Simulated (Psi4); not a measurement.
**GeF2 (SMILES [F][Ge][F]): SCAN/6-31G(d) (spherical functions, sweep point 3)**

What is the vertical electron affinity of GeF2 at SCAN/6-31G* (spherical functions, sweep point 3)? The job is set up through a Python script.

Program for the calculation: Psi4 1.11.

**What is known from experiment.**

Gas-phase and matrix data for the germanium difluoride molecule, GeF₂

All values here are compiled in reference works and describe the single GeF₂ molecule, not the solid difluoride. The structure is the best established part. Microwave spectroscopy of the gas gives an equilibrium Ge–F bond length of 1.7321 Å [3] and an equilibrium F–Ge–F angle of 97.17° [3] or 97.15° [4]. Being equilibrium parameters, they can be set directly beside a computed energy minimum. The electric dipole moment of the gas-phase molecule is 2.61 D [2].

The electronic origin T₀₀ of the lowest-lying ³B₁ state, measured from the ¹A₁ ground state by electronic spectroscopy of the gas, is 30582.7 cm⁻¹ [5]. It connects the vibrational ground levels of the two states and is neither a vertical excitation energy nor a difference between potential minima.

For the molecule held in a matrix, two sets of stretching wavenumbers are compiled. One places the symmetric stretch ν₁ at 692 cm⁻¹ and the antisymmetric stretch ν₃ at 663 cm⁻¹ [6]; the other has 685 and 655 cm⁻¹ [7]. The sets differ by 7 to 8 cm⁻¹, but in both the symmetric stretch is the higher of the two. The bend ν₂ is given as 263 cm⁻¹ [7], a value that may come from gas-phase work rather than from a matrix. Anharmonicity lowers the observed stretching fundamentals by roughly 1% relative to computed harmonic wavenumbers.

The enthalpy of formation of the gas from the elements at 298 K is −574 ± 20 kJ/mol [1]. An uncertainty of that size, about 0.2 eV per molecule, allows only a coarse check on computed energies.

Sources

[1] a printed reference work, on enthalpies of formation of free radicals
[2] a printed reference work, on electric dipole moments of small molecules
[3] a printed reference work, on gas-phase molecular structures, bond lengths and angles
[4] a printed reference work, on gas-phase structures of small inorganic molecules
[5] a printed reference work, on spectroscopy of triatomic heavy carbene analogs
[6] a printed reference work, on vibrational frequencies of triatomic metal halide molecules
[7] a printed reference work, on vibrational frequencies of triatomic metal halides

The runs below aren't set against these values.

## (1) The structure to begin with

GeF2: 3 atoms, total charge 0, spin state singlet. SMILES: `[F][Ge][F]`. The shape is that of a PBE0-D4/def2-TZVP optimisation.

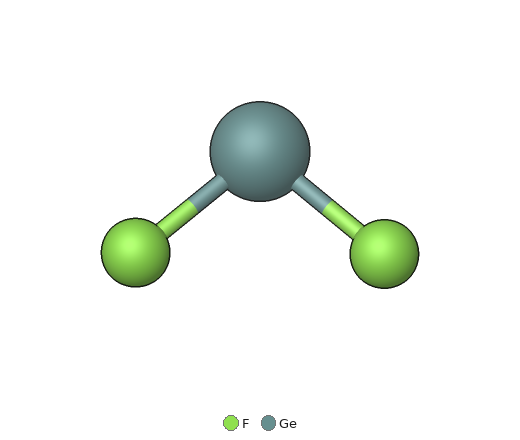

The structure, seen from a chosen angle (fluorine green, germanium teal).

## (2) The energy at SCAN/6-31G(d) (spherical functions, sweep point 3)

Contents of calc.py:

```python
import psi4

psi4.set_memory(1600000000)
psi4.set_num_threads(1)
psi4.core.set_output_file('output.dat', False)

mol = psi4.geometry("""
0 1
F     -0.675900    -1.101800    -0.497500
Ge     0.637500    -0.295200     0.320200
F      0.027600     1.332100     0.164100
symmetry c1
""")

options = {'puream': True, 'scf_type': 'pk', 'dft_radial_points': 99, 'dft_spherical_points': 590}
psi4.set_options(options)

e_tot, wfn = psi4.energy('scan/6-31G*', molecule=mol, return_wfn=True)
print(f'scan/6-31G* energy: {e_tot:.10f} Eh')
```

The run is started by

```
$ python calc.py
```

output.dat:

```text
=> Loading Basis Set <=

    Name: 6-31G*
    Role: ORBITAL
    Keyword: BASIS

         ---------------------------------------------------------
                                   SCF
                              RKS Reference
                        1 Threads,   1525 MiB Core
         ---------------------------------------------------------

  ==> Geometry <==

    Molecular point group: c1
    Full point group: Cs

    Geometry (in Angstrom), charge = 0, multiplicity = 1:

       Center              X                  Y                   Z               Mass
    ------------   -----------------  -----------------  -----------------  -----------------
         F           -1.179438767877    -0.950421019536     0.000000000000    18.998403162730
         GE           0.365695937142    -0.139979687084    -0.000000000000    73.921177761000
         F           -0.243453153324     1.495070127320     0.000000000000    18.998403162730

  Running in c1 symmetry.

  Rotational constants: A =      0.50496  B =      0.25883  C =      0.17112 [cm^-1]
  Rotational constants: A =  15138.21072  B =   7759.39511  C =   5129.94062 [MHz]
  Nuclear repulsion =  191.062717603408373

  Charge       = 0
  Multiplicity = 1
  Electrons    = 50
  Nalpha       = 25
  Nbeta        = 25

  ==> Algorithm <==

  SCF Algorithm Type is PK.
  DIIS enabled.
  MOM disabled.
  Fractional occupation disabled.
  Guess Type is SAD.
  Energy threshold   = 1.00e-06
  Density threshold  = 1.00e-06
  Integral threshold = 1.00e-12

  ==> Primary Basis <==

  Basis Set: 6-31G*
    Blend: 6-31G*
    Number of shells: 24
    Number of basis functions: 60
    Number of Cartesian functions: 65
    Spherical Harmonics?: true
    Max angular momentum: 2

  ==> DFT Potential <==

   => LibXC <=

    Version 7.1.2

   => Composite Functional: SCAN <=

    Deriv               =              1
    GGA                 =           TRUE
    Meta                =           TRUE

    Exchange Hybrid     =          FALSE
    MP2 Hybrid          =          FALSE

   => Exchange Functionals <=

    1.0000   XC_MGGA_X_SCAN

   => Correlation Functionals <=

    1.0000   XC_MGGA_C_SCAN

   => LibXC Density Thresholds  <==

    XC_MGGA_C_SCAN:  1.00E-15
    XC_MGGA_X_SCAN:  1.00E-15

   => Molecular Quadrature <=

    Radial Scheme          =       TREUTLER
    Pruning Scheme         =           NONE
    Nuclear Scheme         =       TREUTLER

    Blocking Scheme        =         OCTREE
    BS radius alpha        =              1
    Pruning alpha          =              1
    Radial Points          =             99
    Spherical Points       =            590
    Total Points           =         168528
    Total Blocks           =           1305
    Max Points             =            256
    Max Functions          =             59
    Weights Tolerance      =       1.00E-15

  ==> Integral Setup <==

  Using in-core PK algorithm.
   Calculation information:
      Number of atoms:                   3
      Number of AO shells:              24
      Number of primitives:             73
      Number of atomic orbitals:        65
      Number of basis functions:        60

      Integral cutoff                 1.00e-12
      Number of threads:                 1

  Performing in-core PK
  Using 3350730 doubles for integral storage.
  We computed 41351 shell quartets total.
  Whereas there are 45150 unique shell quartets.

  ==> DiskJK: Disk-Based J/K Matrices <==

    J tasked:                  Yes
    K tasked:                   No
    wK tasked:                  No
    Memory [MiB]:              576
    Schwarz Cutoff:          1E-12

  Cached 100.0% of DFT collocation blocks in 0.555 [GiB].

  Minimum eigenvalue in the overlap matrix is 4.2543533918E-02.
  Reciprocal condition number of the overlap matrix is 1.4355656736E-02.
    Using symmetric orthogonalization.

  ==> Pre-Iterations <==

  SCF Guess: Superposition of Atomic Densities via on-the-fly atomic UHF (no occupation information).

   -------------------------
    Irrep   Nso     Nmo
   -------------------------
     A         60      60
   -------------------------
    Total      60      60
   -------------------------

  ==> Iterations <==

                        Total Energy        Delta E     RMS |[F,P]|

   @RKS iter SAD: -2273.00439743484549   -2.27300e+03   0.00000e+00
   @RKS iter   1: -2275.34458169664595   -2.34018e+00   4.46285e-02 ADIIS/DIIS
   @RKS iter   2: -2273.49351315263448    1.85107e+00   7.57685e-02 ADIIS/DIIS
   @RKS iter   3: -2276.53011749102734   -3.03660e+00   7.76503e-03 ADIIS/DIIS
   @RKS iter   4: -2276.54852702820699   -1.84095e-02   3.35709e-03 ADIIS/DIIS
   @RKS iter   5: -2276.56302616568064   -1.44991e-02   3.58907e-04 ADIIS/DIIS
   @RKS iter   6: -2276.56316995788620   -1.43792e-04   4.51095e-05 DIIS
   @RKS iter   7: -2276.56317367926067   -3.72137e-06   6.14536e-06 DIIS
   @RKS iter   8: -2276.56317374047103   -6.12104e-08   9.95802e-07 DIIS
  Energy and wave function converged.

  ==> Post-Iterations <==

   Electrons on quadrature grid:
      Ntotal   =   50.0000008622 ; deviation = 8.622e-07

    Orbital Energies [Eh]
    ---------------------

    Doubly Occupied:

       1A   -398.287607     2A    -49.703011     3A    -44.186718
       4A    -44.184551     5A    -44.183649     6A    -24.477554
       7A    -24.477501     8A     -6.237265     9A     -4.388138
      10A     -4.382877    11A     -4.378988    12A     -1.193441
      13A     -1.186495    14A     -1.174124    15A     -1.171322
      16A     -1.167214    17A     -1.109985    18A     -1.079851
      19A     -0.508062    20A     -0.408680    21A     -0.379531
      22A     -0.377434    23A     -0.352374    24A     -0.339762
      25A     -0.285468

    Virtual:

      26A     -0.114779    27A     -0.008773    28A      0.027207
      29A      0.142922    30A      0.194351    31A      0.242749
      32A      0.251331    33A      0.452422    34A      0.455345
      35A      0.497787    36A      0.530056    37A      0.719015
      38A      1.261626    39A      1.261715    40A      1.273167
      41A      1.310321    42A      1.351681    43A      1.361057
      44A      1.714742    45A      1.803897    46A      1.833923
      47A      1.842066    48A      1.845185    49A      1.856447
      50A      1.856830    51A      1.947984    52A      2.002878
      53A      2.081482    54A      2.390878    55A      2.445928
      56A      3.280383    57A      3.281408    58A      3.338149
      59A      3.396160    60A      3.544740

    Final Occupation by Irrep:
              A
    DOCC [    25 ]
    NA   [    25 ]
    NB   [    25 ]

  @RKS Final Energy: -2276.56317374047103

   => Energetics <=

    Nuclear Repulsion Energy =            191.0627176034083732
    One-Electron Energy =               -3553.8505528426640012
    Two-Electron Energy =                1186.3353135770794324
    DFT Exchange-Correlation Energy =    -100.1106520782950611
    Empirical Dispersion Energy =           0.0000000000000000
    VV10 Nonlocal Energy =                  0.0000000000000000
    Total Energy =                      -2276.5631737404710293

Computation Completed

Properties will be evaluated at   0.000000,   0.000000,   0.000000 [a0]

Properties computed using the SCF density matrix

 Multipole Moments:

 ------------------------------------------------------------------------------------
     Multipole            Electronic (a.u.)      Nuclear  (a.u.)        Total (a.u.)
 ------------------------------------------------------------------------------------

 L = 1.  Multiply by 2.5417464519 to convert [e a0] to [Debye]
 Dipole X            :          2.8253493           -2.0857990            0.7395503
 Dipole Y            :         -1.0814198            0.7983941           -0.2830256
 Dipole Z            :         -0.0000000            0.0000000           -0.0000000
 Magnitude           :                                                    0.7918574

 ------------------------------------------------------------------------------------

	total time  =          4 seconds =       0.07 minutes
```

On the terminal:

```text
scan/6-31G* energy: -2276.5631737405 Eh
```

Wall time 5.1 s (1 thread of Intel Xeon 6975P-C (Granite Rapids), shared host); peak memory 0.82 GiB.

(Continued in part 2 of 2.)
